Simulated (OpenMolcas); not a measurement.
# One shape, several levels: B2 (SMILES B#B)

Aim: a comparison of 6 runs (UB3LYP/3-21G, UM06-2X/3-21G, UPBE/3-21G, UPBE0/3-21G, USVWN5/3-21G, ROCCSD(T)/3-21G) of B2. 

Program for the calculation: OpenMolcas 26.06.

2 further runs of the same task are left out: 2 set aside as unsound or not needed.

**What is known from experiment.**

Diboron, B₂: measured properties of the free molecule

The values refer to gaseous B₂ in its triplet ground state, X ³Σg⁻, and all are taken from reference works. The bond length is given as 1.59 Å [1] and, for the equilibrium distance, as 1.589 Å [2]; the two agree to within rounding. The rotational constant Bₑ, from electronic spectroscopy, is 1.212 cm⁻¹ [4]. With the mass of ¹¹B it corresponds to the same bond length, so it is best compared with a calculation for ¹¹B₂. The harmonic stretching wavenumber ωₑ is 1051.3 cm⁻¹, also from electronic spectroscopy [4], and appears elsewhere as 1051 cm⁻¹ [3]. Anharmonicity has been removed from it, so its counterpart is a computed harmonic wavenumber, not a computed fundamental.

The bond strength is known much less closely. A bond enthalpy of 290 kJ/mol is given for B₂ → 2 B [5], a rounded textbook figure. Two older values are a dissociation energy of 3.0 ± 0.5 eV [1], which is also about 290 kJ/mol, and a D₀ of 276 ± 21 kJ/mol [6]. The three agree within the stated uncertainties, which are too wide to discriminate between calculations of good quality.

Sources

[1] a printed reference work, on molecular orbitals and bonding in diatomic molecules
[2] a printed reference work, on semiempirical orbital calculations compared with observed diatomic molecules
[3] a printed reference work, on vibrational spectra of diatomic molecules
[4] a printed reference work, on spectroscopic constants of diatomic molecules
[5] a printed reference work, on molecular orbitals of second-row diatomic molecules
[6] a printed reference work, on spatial-energy parameters and molecular dissociation energies

The runs below aren't set against these values.

**1. Starting point**

The species is B2 (2 atoms), meant as a triplet with charge 0. As SMILES, `B#B`. The B1–B2 distance was set to 2.810 Å, away from the relaxed value.

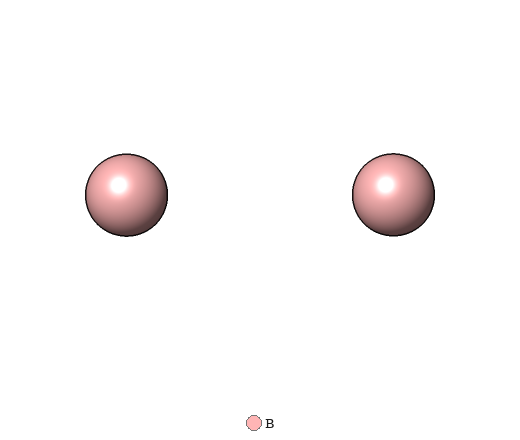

Viewed from a chosen angle; boron pink.

**2. The energy at UB3LYP/3-21G (run 1)**

Input file coord.xyz:

```xyz
2

B      0.000000     0.000000    -1.405080
B      0.000000     0.000000     1.405120
```

Input file test.inp:

```
&GATEWAY
 BasLib = $CurrDir
 Coord = coord.xyz
 Basis = 3-21G
 Group = NoSym

&SEWARD
 GridInput
 Grid=UltraFine
 End of Grid

&SCF
 UHF
 Spin = 3
 KSDFT = B3LYP
 Thresholds = 1e-10 1e-07 1e-07 1e-05
 PrOrbitals = 1 1
```

The basis set 3-21G is read from a file made from the Basis Set Exchange's data (not shown).

On the command line:

```bash
$ export MOLCAS_MEM=1860
$ pymolcas test.inp > test.log
```

Standard output:

```text
--- Start Module: gateway ---
[...]
--- Stop Module: gateway /rc=_RC_ALL_IS_WELL_ ---
--- Start Module: seward ---
[...]
      Basis functions           18
--- Stop Module: seward /rc=_RC_ALL_IS_WELL_ ---
--- Start Module: scf ---
[...]
       Convergence after  22 Iterations
[...]
::    Total KS-DFT energy                             -49.0674155554
[...]
      Total spin, S                                     1.0019655164
[...]
      Total electronic charge=   10.000000
      Total            charge=   -0.000000
[...]
      Dipole Moment (debye):
      Origin of the operator (angstrom)=    0.0000    0.0000    0.0000
                   X=  4.0540E-16               Y=  2.4339E-16               Z=  5.5790E-08           Total=  5.5790E-08
      Quadrupole Moment (debye*angstrom):
[...]
--- Stop Module: scf /rc=_RC_ALL_IS_WELL_ ---
[...]
```

It took 6 s on 1 thread of Arm Neoverse V1, shared host; peak memory 0.37 GiB.

**3. A single-point energy at UM06-2X/3-21G (run 2)**

coord.xyz is that of step 2.

Input file test.inp:

```
* B2 Kohn-Sham DFT
>>> EXPORT MOLCAS_PRINT=2

&GATEWAY
  BasLib=$CurrDir
  Coord=coord.xyz
  Basis=3-21G
  Group=NoSym

&SEWARD
  GridInput
  Grid=UltraFine
  End of Grid

&SCF
  UHF
  Spin=3
  KSDFT=M062X
  Thresholds=1e-10 1e-07 1e-07 1e-05
  PrOrbitals=1 1
```

The basis set 3-21G is read from a file made from the Basis Set Exchange's data (not shown).

On the command line:

```bash
$ export MOLCAS_MEM=1860
$ pymolcas test.inp > test.log
```

Standard output:

```text
--- Start Module: gateway ---
[...]
--- Stop Module: gateway /rc=_RC_ALL_IS_WELL_ ---
--- Start Module: seward ---
[...]
      Basis functions           18
--- Stop Module: seward /rc=_RC_ALL_IS_WELL_ ---
--- Start Module: scf ---
[...]
       Convergence after  21 Iterations
[...]
::    Total KS-DFT energy                             -49.0348176296
[...]
      Total spin, S                                     1.0021858783
[...]
      Total electronic charge=   10.000000
      Total            charge=   -0.000000
[...]
      Dipole Moment (debye):
      Origin of the operator (angstrom)=    0.0000    0.0000    0.0000
                   X= -4.1483E-16               Y= -1.2518E-15               Z=  2.6713E-07           Total=  2.6713E-07
      Quadrupole Moment (debye*angstrom):
[...]
--- Stop Module: scf /rc=_RC_ALL_IS_WELL_ ---
[...]
```

Wall time 6.6 s (1 thread of Arm Neoverse V1, shared host); peak memory 0.37 GiB.

Run 3 isn't shown in full; the table further down has it.

**4. The energy at UPBE0/3-21G (run 4)**

coord.xyz is that of step 3.

test.inp, as its differences from that of step 3:

```diff
@@ -1,4 +1 @@
-* B2 Kohn-Sham DFT
->>> EXPORT MOLCAS_PRINT=2
-
 &GATEWAY
@@ -17,3 +14,3 @@
   Spin=3
-  KSDFT=M062X
+  KSDFT=PBE0
   Thresholds=1e-10 1e-07 1e-07 1e-05
```

The basis set 3-21G is read from a file made from the Basis Set Exchange's data (not shown).

On the command line:

```bash
$ export MOLCAS_MEM=1860
$ pymolcas test.inp > test.log
```

Standard output:

```text
--- Start Module: gateway ---
[...]
--- Stop Module: gateway /rc=_RC_ALL_IS_WELL_ ---
--- Start Module: seward ---
[...]
      Basis functions           18
--- Stop Module: seward /rc=_RC_ALL_IS_WELL_ ---
--- Start Module: scf ---
[...]
       Convergence after  21 Iterations
[...]
::    Total KS-DFT energy                             -48.9811812372
[...]
      Total spin, S                                     1.0029896042
[...]
      Total electronic charge=   10.000000
      Total            charge=   -0.000000
[...]
      Dipole Moment (debye):
      Origin of the operator (angstrom)=    0.0000    0.0000    0.0000
                   X= -8.3848E-17               Y= -1.2783E-15               Z=  1.0378E-08           Total=  1.0378E-08
      Quadrupole Moment (debye*angstrom):
[...]
--- Stop Module: scf /rc=_RC_ALL_IS_WELL_ ---
[...]
```

Run time: 5.4 s. Hardware: 1 thread of Arm Neoverse V1, shared host; peak memory 0.37 GiB.

Run 5 isn't shown in full; the table further down has it.

**5. A single-point energy at ROCCSD(T)/3-21G (run 6)**

coord.xyz is that of step 4.

Input file test.input:

```
&GATEWAY
  BasLib=$CurrDir
  Coord=coord.xyz
  Basis=3-21G
  Group=NoSym

&SEWARD

&SCF
  UHF
  Spin=3
  Thresholds=1e-10 1e-07 1e-07 1e-05
  PrOrbitals=1 1

&RASSCF
  FileOrb=$Project.UnaOrb
  Spin=3
  Nactel=2 0 0
  Inactive=4
  Ras2=2
  OutOrbitals=Canonical
  OrbListing=Nothing

&MOTRA
  JobIph
  Frozen=2

&CCSDT
  CCT
  Triples=3
  Iterations=80
  Accuracy=1e-08
  Extrapolation=5 4
```

The basis set 3-21G is read from a file made from the Basis Set Exchange's data (not shown).

On the command line:

```bash
$ export MOLCAS_MEM=1860
$ pymolcas test.input > test.log
```

Standard output:

```text
--- Start Module: gateway ---
[...]
--- Stop Module: gateway /rc=_RC_ALL_IS_WELL_ ---
[...]
      Basis functions           18
[...]
       Convergence after  22 Iterations
[...]
::    Total SCF energy                                -48.7601404841
[...]
      Total spin, S                                     1.0185724567
[...]
      Number of active orbitals                  2
[...]
      Spin quantum number                      1.0
[...]
      Active orbitals                            2
[...]
      Number of CSFs                             1
[...]
      Number of root(s) required                 1
[...]
      Convergence after 10 iterations
[...]
      printout of CI-coefficients larger than  0.05 for root  1
      energy=     -48.754373
      conf/sym  11     Coeff  Weight
             1  uu   1.00000 1.00000
      Natural orbitals and occupation numbers for root  1
      sym 1:   1.000000   1.000000
      ************************************************************************************************************************
      *                                                    Final results                                                     *
[...]
::    RASSCF root number  1 Total energy:    -48.75437254
[...]
      Total electronic charge=   10.000000
      Total            charge=   -0.000000
[...]
      Dipole Moment (debye):
      Origin of the operator (angstrom)=    0.0000    0.0000    0.0000
                   X=  8.7672E-16               Y= -2.2562E-15               Z=  8.9740E-12           Total=  8.9740E-12
      Quadrupole Moment (debye*angstrom):
[...]
--- Start Module: motra ---
[...]
      *** WARNING: Default frozen orbitals is overwritten by user input.
      *** Default values:   2
[...]
--- Stop Module: motra /rc=_RC_ALL_IS_WELL_ ---
--- Start Module: ccsdt ---
[...]
      Convergence after                    17  Iterations
      Total energy (diff) :     -48.87586463       0.00000000
[...]
 METHOD                       : CCSD+T(CCSD)+<T3(1)WT1>+<T3(1)UT2> = CCSD(T)
[...]
       CCSD     =       -48.8758646317523
[...]
--- Stop Module: ccsdt /rc=_RC_ALL_IS_WELL_ ---
[...]
```

It took 3.3 s on 1 thread of Arm Neoverse V1, shared host; peak memory 0.37 GiB.

**6. All runs side by side**

| run | level | integration grid | frozen core orbitals | energy (Eh) | dipole moment (D) | HOMO energy (eV) | LUMO energy (eV) | wall time |
| --- | --- | --- | --- | --- | --- | --- | --- | --- |
| 1 | UB3LYP/3-21G | UltraFine | – | -49.067416 | 0.00 | -4.80 | -3.08 | 6 s |
| 2 | UM06-2X/3-21G | UltraFine | – | -49.034818 | 0.00 | -5.41 | -1.96 | 6.6 s |
| 3 | UPBE/3-21G | UltraFine | – | -48.978482 | 0.00 | -4.31 | -4.02 | 6.3 s |
| 4 | UPBE0/3-21G | UltraFine | – | -48.981181 | 0.00 | -5.00 | -2.97 | 5.4 s |
| 5 | USVWN5/3-21G | UltraFine | – | -48.477414 | 0.00 | -4.35 | -4.25 | 5.1 s |
| 6 | ROCCSD(T)/3-21G | – | 2 | -48.881516 | – | – | – | 3.3 s |

**7. Results**

```
             quantity         value
  run 6: total energy  -48.88152 Eh
run 6: (T) correction     -5.65 mEh
```

What this shows: Totals of different functionals can't be ranked against each other. All runs together took 33 s, the longest 6.6 s.
